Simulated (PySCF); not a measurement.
# NClO (SMILES O=NCl) at 6 levels

Wanted: a comparison of 6 runs (HF/3-21G, B3LYP/6-31G*, B2PLYP/cc-pVTZ, M06-2X/cc-pVTZ, wB97M-V/cc-pVTZ, SCS-MP2/cc-pVTZ) of NClO. Input form: a Python script.

The calculation is run with PySCF 2.14.0.

11 further runs of the same task are left out: 9 that didn't finish, 2 set aside as unsound or not needed.

**What is known from experiment.**

Nitrosyl chloride is a bent triatomic molecule in which nitrogen is the central atom, bonded to oxygen and to chlorine. The properties below refer to the gas and are compiled values from reference works.

The Cl–N–O angle is 113.3° in the r0 structure, which is an effective geometry for the ground vibrational level [6]. The rotational constants of that level are A0 = 2.849 cm⁻¹, B0 = 0.191 cm⁻¹ and C0 = 0.179 cm⁻¹ [6]. Since B0 and C0 differ by only 0.012 cm⁻¹ while A0 is some fifteen times larger, the molecule is a near-prolate asymmetric top. Its total dipole moment is 1.9 D [5], and its first ionisation energy is 10.87 ± 0.01 eV [4].

The enthalpy of formation of the gas from the elements is 51.71 kJ/mol at 298.15 K [1]; a second work lists the standard value as 51.7 kJ/mol [3]. For the ideal gas at 0 K it is 12.83 ± 0.2 kcal/mol [2], or about 54 kJ/mol. The difference of about 2 kJ/mol between the two temperatures is in line with the heat contents involved, as the elements together take up slightly more heat on warming than the compound does. Zero-point motion makes the 0 K enthalpy higher, by roughly 0.7 kcal/mol, than the static energy difference between the molecule and its elements.

Sources

[1] a printed reference work, on standard thermodynamic data of inorganic substances
[2] a printed reference work, on enthalpies of formation of small gas molecules
[3] a printed reference work, on standard thermodynamic properties of inorganic substances
[4] a printed reference work, on gas-phase ionization energies and ion thermochemistry of chlorine compounds
[5] a printed reference work, on dielectric and surface properties of inorganic substances
[6] a printed reference work, on rotational constants and geometry of small molecules

This is context; the session makes no direct comparison.

**1. The structure to begin with**

NClO: 3 atoms, total charge 0, spin state singlet. As SMILES, `O=NCl`. The N2–Cl3 distance was set to 4.276 Å, away from the relaxed value. At this shape a bond of the SMILES string is far longer than usual.

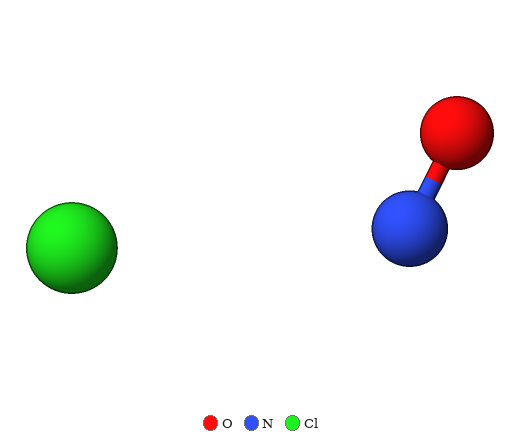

Viewed from a chosen angle; oxygen red, nitrogen blue, chlorine green.

**2. A single-point energy at HF/3-21G (run 1)**

Contents of job.py:

```python
from pyscf import gto, scf

mol = gto.Mole()
mol.atom = [
    ('O', (2.325071, -2.183235, 1.044510)),
    ('N', (1.377041, -2.444455, 0.494790)),
    ('Cl', (-1.052130, 0.937900, -0.478040)),
]
mol.basis = '3-21g'
mol.max_memory = 1860
mol.charge = 0
mol.verbose = 3
mol.build()

myscf = scf.RHF(mol)
myscf.conv_tol = 1e-10
myscf.kernel()
if not myscf.converged:
    myscf = myscf.newton().run(myscf.mo_coeff, myscf.mo_occ)

e_tot = myscf.e_tot
print('E(%s) = %.9f' % ('HF', e_tot))
```

Command:

```bash
$ OMP_NUM_THREADS=1 python job.py
```

The log of the run:

```text
converged SCF energy = -585.618899751148
E(HF) = -585.618899751
```

It took 0.68 s on 1 thread of Arm Neoverse V1, shared host; peak memory 0.1 GiB.

**3. A single-point energy at B3LYP/6-31G(d) (spherical functions) (run 2)**

Contents of geometry.xyz:

```xyz
3
ClNO
O      2.325071    -2.183235     1.044510
N      1.377041    -2.444455     0.494790
Cl    -1.052130     0.937900    -0.478040
```

Contents of calc.py:

```python
from pyscf import gto, dft

molecule = gto.M(
    atom='geometry.xyz',
    basis='6-31g*',
    verbose=4,
    max_memory=1860,
    charge=0,
)

ks = dft.RKS(molecule, xc='b3lyp')
ks.grids.level = 5
ks.conv_tol = 1e-10
ks.kernel()
if not ks.converged:
    ks = ks.newton().run(ks.mo_coeff, ks.mo_occ)

e_final = ks.e_tot
print('E(%s) = %.9f' % ('B3LYP', e_final))
```

Command:

```bash
$ OMP_NUM_THREADS=1 python calc.py
```

The log of the run:

```text
PySCF version 2.14.0

[... 90 lines left out ...]
SCF not converged.
SCF energy = -589.988043178319
[... 57 lines left out ...]
converged SCF energy = -589.988044122096
E(B3LYP) = -589.988044122
```

Wall time 28 s (1 thread of Arm Neoverse V1, shared host); peak memory 0.3 GiB.

Runs 3 to 5 aren't shown in full; the table further down has their settings and results.

**4. A single-point energy at SCS-MP2/cc-pVTZ (run 6)**

Contents of run.py:

```python
from pyscf import gto, scf, mp

mol = gto.Mole()
mol.atom = [
    ('O', (2.325071, -2.183235, 1.044510)),
    ('N', (1.377041, -2.444455, 0.494790)),
    ('Cl', (-1.052130, 0.937900, -0.478040)),
]
mol.verbose = 3
mol.max_memory = 1860
mol.basis = 'cc-pvtz'
mol.build()

myscf = scf.RHF(mol)
myscf.conv_tol = 1e-10
myscf.kernel()
if not myscf.converged:
    myscf = myscf.newton().run(myscf.mo_coeff, myscf.mo_occ)

pt = mp.MP2(myscf, frozen=7).run()
e_tot = myscf.e_tot + 1.2 * pt.e_corr_os + pt.e_corr_ss / 3
print(f'total energy: {e_tot:.8f} hartree')
```

Command:

```bash
$ OMP_NUM_THREADS=1 python run.py
```

The log of the run:

```text
converged SCF energy = -588.637431721034
E(RMP2) = -589.307211863818  E_corr = -0.669780142783632
E(SCS-RMP2) = -589.296864705847  E_corr = -0.659432984813258
total energy: -589.29686471 hartree
```

Wall time 2.7 s (1 thread of Arm Neoverse V1, shared host); peak memory 0.22 GiB.

**5. Overview of the runs**

```tsv
run	level	integration grid	frozen core orbitals	energy (Eh)	dipole moment (D) of the reference	HOMO energy (eV)	LUMO energy (eV)	wall time
1	HF/3-21G	–	–	-585.618900	12.87	-7.84	-4.25	0.68 s
2	B3LYP/6-31G* (spherical functions)	5	–	-589.988044	8.52	-6.70	-6.03	28 s
3	B2PLYP/cc-pVTZ	5	7	-589.884407	9.94	-7.36	-5.34	28 s
4	M06-2X/cc-pVTZ	5	–	-589.974979	9.80	-7.57	-5.53	62 s
5	wB97M-V/cc-pVTZ	5	–	-589.982751	10.53	-8.23	-4.64	1.9 min
6	SCS-MP2/cc-pVTZ	–	7	-589.296865	14.78	-7.82	-4.04	2.7 s
```

**6. Results**

```
                                          quantity          value
                               run 6: total energy  -589.29686 Eh
       run 6: dipole moment (Hartree–Fock density)        14.78 D
        run 6: HOMO energy (Hartree–Fock orbitals)       -7.82 eV
        run 6: LUMO energy (Hartree–Fock orbitals)       -4.04 eV
      run 6: HOMO–LUMO gap (Hartree–Fock orbitals)        3.78 eV
run 6: correlation energy (7 core orbitals frozen)     -659.4 mEh
```

Over runs 1, 2, 3, 4, 5 the dipole moment (its size) runs from 8.52 D (B3LYP/6-31G*) to 12.87 D (HF/3-21G). The two ends differ in method and basis. Over runs 1, 2, 3, 4, 5 the HOMO–LUMO gap runs from 0.66 eV (B3LYP/6-31G*) to 3.59 eV (wB97M-V/cc-pVTZ). Totals of different functionals can't be ranked against each other. In runs 1, 2, 3, 4, 5, 6 a closed-shell determinant meets a far-stretched bond, which it describes badly. All runs together took 3.9 min, the longest 1.9 min.
